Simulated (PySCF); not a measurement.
**GaCl (SMILES [Cl][Ga]) at M06-2X/STO-6G**

Aim: the energy change on altering one bond length of GaCl at M06-2X/STO-6G, from 2 runs. Input form: a Python script.

The results are computed with PySCF 2.14.0.

46 further runs of the same task are left out: 26 that didn't finish, 20 set aside as unsound or not needed.

**What is known from experiment.**

Q: How long is the bond?
A: Electronic spectroscopy of the gaseous diatomic gives an equilibrium length r_e of 2.2017 Å for ⁶⁹Ga³⁵Cl in its ¹Σ ground state, as compiled in a reference work [1].

Q: What is the vibrational frequency?
A: The compiled harmonic wavenumber ω_e is 365.3 cm⁻¹ for the same isotopologue and state, also from electronic spectroscopy [1]. It is the harmonic constant, not the observed fundamental.

Q: How strong is the bond?
A: The compiled dissociation energy D₀ of ⁶⁹Ga³⁵Cl is 475 kJ/mol [1]. An older compilation gives 4.9 eV [2], which is the same within rounding. A well depth calculated without spin-orbit coupling should lie above D₀ by roughly 12 kJ/mol, about 2 from zero-point energy and 10 from the spin-orbit lowering of the separated atoms.

Q: Where does the molecule absorb in the ultraviolet?
A: Molecular absorption spectrometry of the gas uses a band at 248.2 nm [2].

Q: What are the nuclear quadrupole couplings?
A: For gallium, a compiled microwave value of e²Qq is −84.7 MHz [3]; a second compilation lists the same magnitude, without the sign, for ⁶⁹Ga [4]. It is an old value and outdated: later work gives a larger magnitude, roughly 92 MHz. For chlorine, the compiled microwave value is −20 MHz [3], also old and doubtful, since later work gives a smaller magnitude.

Sources

[1] a printed reference work, on Group 13 diatomic hydrides and halides
[2] a printed reference work, on molecular absorption spectrometry of diatomic metal halides
[3] a printed reference work, on nuclear quadrupole coupling in group III compounds
[4] a printed reference work, on nuclear quadrupole resonance data for metal compounds

This is context; the session makes no direct comparison.

### Step 1. The structure to begin with

GaCl: 2 atoms, total charge 0, spin state singlet. SMILES: `[Cl][Ga]`. The shape comes from GFN2-xTB, which is rough for such elements, and wasn't checked as a minimum.

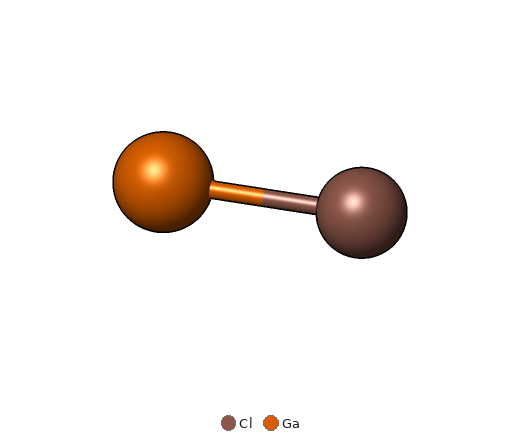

The structure, seen from a chosen angle (chlorine brown, gallium orange).

### Step 2. A single-point energy at M06-2X/STO-6G

File calc.py:

```python
from pyscf import gto, dft

mol = gto.Mole()
mol.atom = 'Cl 0.000000 0.000000 0.000000; Ga 0.000000 0.000000 2.168600'
mol.max_memory = 1860
mol.basis = 'sto-6g'
mol.verbose = 3
mol.build()

mf = dft.RKS(mol)
mf.xc = 'm06-2x'
mf.conv_tol = 1e-10
mf.grids.level = 5
mf.kernel()
if not mf.converged:
    mf = mf.newton().run(mf.mo_coeff, mf.mo_occ)

etot = mf.e_tot
print('E(%s) = %.9f' % ('M06-2X', etot))
```

Launch:

```sh
$ OMP_NUM_THREADS=1 python calc.py
```

Standard output:

```text
converged SCF energy = -2372.49350553479
E(M06-2X) = -2372.493505535
```

Wall time 5.7 s (1 thread of Arm Neoverse V1, shared host); peak memory 0.21 GiB.

### Step 3. The distorted shape

File input.xyz:

```xyz
2

Cl     0.000000     0.000000    -0.433700
Ga     0.000000     0.000000     2.168600
```

File input.py:

```python
from pyscf import gto, dft

mol = gto.M(
    atom='input.xyz',
    basis='sto-6g',
    verbose=4,
    charge=0,
    max_memory=1860,
)

mf = dft.RKS(mol)
mf.xc = 'm06-2x'
mf.grids.level = 5
mf.conv_tol = 1e-10
mf.kernel()
if not mf.converged:
    mf = mf.newton().run(mf.mo_coeff, mf.mo_occ)

e_tot = mf.e_tot
print('Final energy', e_tot)
```

Launch:

```sh
$ OMP_NUM_THREADS=1 python input.py
```

Standard output:

```text
PySCF version 2.14.0

[INPUT] num. atoms = 2
[INPUT] num. electrons = 48
[INPUT] charge = 0
[INPUT] spin (= nelec alpha-beta = 2S) = 0
[INPUT] symmetry False subgroup None
[INPUT] Mole.unit = angstrom
[INPUT] Symbol           X                Y                Z      unit          X                Y                Z       unit  Magmom
[INPUT]  1 Cl     0.000000000000   0.000000000000  -0.433700000000 AA    0.000000000000   0.000000000000  -0.819574220224 Bohr   0.0
[INPUT]  2 Ga     0.000000000000   0.000000000000   2.168600000000 AA    0.000000000000   0.000000000000   4.098060073732 Bohr   0.0

nuclear repulsion = 107.165349942297
number of shells = 13
number of NR pGTOs = 162
number of NR cGTOs = 27
basis = sto-6g
ecp = {}

[... 62 lines left out ...]
converged SCF energy = -2372.44112181694
Final energy -2372.441121816936
```

Run time: 5.1 s. Hardware: 1 thread of Arm Neoverse V1, shared host; peak memory 0.21 GiB.

### Step 4. What came out

Level: M06-2X/STO-6G.

| quantity | value |
| --- | --- |
| first shape: total energy | -2372.49351 Eh |
| first shape: dipole moment | 1.34 D |
| first shape: HOMO energy | -5.21 eV |
| first shape: LUMO energy | 0.96 eV |
| first shape: HOMO–LUMO gap | 6.17 eV |
| distorted shape: total energy | -2372.44112 Eh |
| distorted shape: dipole moment | 3.57 D |
| distorted shape: HOMO energy | -5.89 eV |
| distorted shape: LUMO energy | 0.19 eV |
| distorted shape: HOMO–LUMO gap | 6.08 eV |
| energy change with the Cl1–Ga2 bond stretched from 2.169 to 2.602 Å | 1.425 eV |

What this shows: With the Cl1–Ga2 bond stretched from 2.169 to 2.602 Å the energy rises by 1.43 eV (138 kJ/mol). The first shape isn't relaxed at this level, so the change isn't measured from a minimum. The minimal basis adds a large error of its own.
